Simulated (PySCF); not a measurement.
# CF2 (SMILES F[C]F) at B3LYP/def2-TZVPP

Aim: the energy change on altering one bond length of CF2 at B3LYP/def2-TZVPP, from 2 runs. Input form: a Python script.

Program for the calculation: PySCF 2.14.0.

2 further runs of the same task are left out: 2 set aside as unsound or not needed.

**What is known from experiment.**

Difluorocarbene is a bent triatomic molecule with a singlet ground state, X ¹A₁. The values below are for the gas and come from reference works.

The rotational constants of the ground vibrational level are A₀ = 2.947 cm⁻¹, B₀ = 0.417 cm⁻¹ and C₀ = 0.365 cm⁻¹ [6], which make the molecule a nearly prolate asymmetric top. The F–C–F angle is 104.9° in the r₀ structure [6], an effective geometry that includes zero-point motion. The electric dipole moment is given as 0.47 D [4] and 0.46 D [5].

The enthalpy of formation from the elements, derived from a photoionization onset, is −199.7 ± 5.6 kJ/mol at 0 K and −199.2 ± 5.6 kJ/mol at 298 K [1]. Another compiled value at 298 K is −194.1 ± 9.2 kJ/mol [3], which agrees within the uncertainties. An old value for 0 K, −43.6 ± 1.5 kcal/mol [2], or about −180 kJ/mol, is less negative than later work indicates, and its stated uncertainty should not be relied on. In a comparison made through atomization energies, the zero-point energy of CF₂, roughly 18 kJ/mol, has to be subtracted from the static binding energy; it is larger than any of these uncertainties.

The electron affinity is listed as 0.165 ± 0.01 eV [8]. This is an older value, and later work gives about 0.18 eV.

In fluorocarbon plasmas, CF₂ has been detected by laser-induced fluorescence with excitation at 226 nm in the A ¹B₁ ← X ¹A₁ system [7]. That wavelength pumps a high vibronic band. It is neither the absorption maximum nor the band origin, which lies near 270 nm, and so is not a vertical or adiabatic excitation energy.

Sources

[1] a printed reference work, on dissociative photoionization thermochemistry of fluorinated ethenes
[2] a printed reference work, on enthalpies of formation of small gas molecules
[3] a printed reference work, on heats of formation of free radicals
[4] a printed reference work, on electric dipole moments of small molecules
[5] a printed reference work, on gas-phase electric dipole moments of small molecules
[6] a printed reference work, on rotational constants and geometry of small molecules
[7] a printed reference work, on laser-induced fluorescence detection of plasma species
[8] a printed reference work, on electron affinities of molecules and radicals

This is context; the session makes no direct comparison.

## 1. The structure to begin with

The species is CF2 (3 atoms), meant as a singlet with charge 0. As SMILES, `F[C]F`. The shape is that of a PBE0-D4/def2-TZVP optimisation.

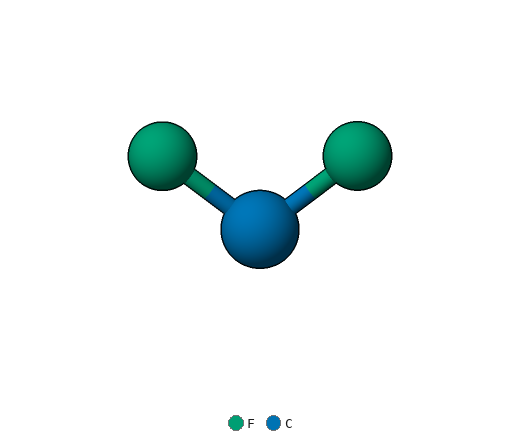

The structure, seen from a chosen angle (fluorine teal, carbon blue).

## 2. A single-point energy at B3LYP/def2-TZVPP

File run.py:

```python
# F[C]F
from pyscf import gto, dft

mol = gto.Mole()
mol.atom = '''
F      0.316310     0.971410     0.281600
C      0.382340    -0.318520     0.175150
F     -0.698640    -0.652890    -0.456750
'''
mol.basis = 'def2-tzvpp'
mol.max_memory = 1860
mol.verbose = 3
mol.build()

ks = dft.RKS(mol, xc='b3lyp')
ks.grids.level = 5
ks.conv_tol = 1e-10
ks.kernel()
if not ks.converged:
    ks = ks.newton().run(ks.mo_coeff, ks.mo_occ)

e_final = ks.e_tot
print('E(%s) = %.9f' % ('B3LYP', e_final))
```

Launch:

```sh
OMP_NUM_THREADS=1 python run.py
```

Output:

```text
converged SCF energy = -237.806693078627
E(B3LYP) = -237.806693079
```

Wall time 28 s (1 thread of Intel Xeon at 2.50GHz (Skylake/Cascade Lake), shared host); peak memory 0.44 GiB.

## 3. The distorted shape

File input.py:

```python
from pyscf import gto, dft

molecule = gto.M(
    atom='''
F    0.856799   1.138595   0.597549
C    0.922829  -0.151335   0.491099
F   -0.698640  -0.652890  -0.456750
''',
    charge=0,
    basis='def2-tzvpp',
    spin=0,
    max_memory=1860,
    verbose=3,
)

myscf = dft.RKS(molecule)
myscf.xc = 'b3lyp'
myscf.conv_tol = 1e-10
myscf.grids.level = 5
myscf.kernel()
if not myscf.converged:
    myscf = myscf.newton().run(myscf.mo_coeff, myscf.mo_occ)

e_final = myscf.e_tot
print('E = %.10f Eh' % e_final)
```

Launch:

```sh
OMP_NUM_THREADS=1 python input.py
```

Output:

```text
converged SCF energy = -237.719270736013
E = -237.7192707360 Eh
```

Wall time 30 s (1 thread of Intel Xeon at 2.50GHz (Skylake/Cascade Lake), shared host); peak memory 0.45 GiB.

## 4. What came out

At B3LYP/def2-TZVPP:

```
                                                         quantity          value
                                        first shape: total energy  -237.80669 Eh
                                       first shape: dipole moment         0.67 D
                                         first shape: HOMO energy       -8.58 eV
                                         first shape: LUMO energy       -2.59 eV
                                       first shape: HOMO–LUMO gap        6.00 eV
                                    distorted shape: total energy  -237.71927 Eh
                                   distorted shape: dipole moment         3.50 D
                                     distorted shape: HOMO energy       -9.53 eV
                                     distorted shape: LUMO energy       -4.82 eV
                                   distorted shape: HOMO–LUMO gap        4.70 eV
energy change with the C2–F3 bond stretched from 1.296 to 1.944 Å       2.379 eV
```

In words: With the C2–F3 bond stretched from 1.296 to 1.944 Å the energy rises by 2.38 eV (230 kJ/mol). The first shape isn't relaxed at this level, so the change isn't measured from a minimum. Mulliken charges (first shape) run from -0.07 on F1 to +0.15 on C2; they depend strongly on the basis.
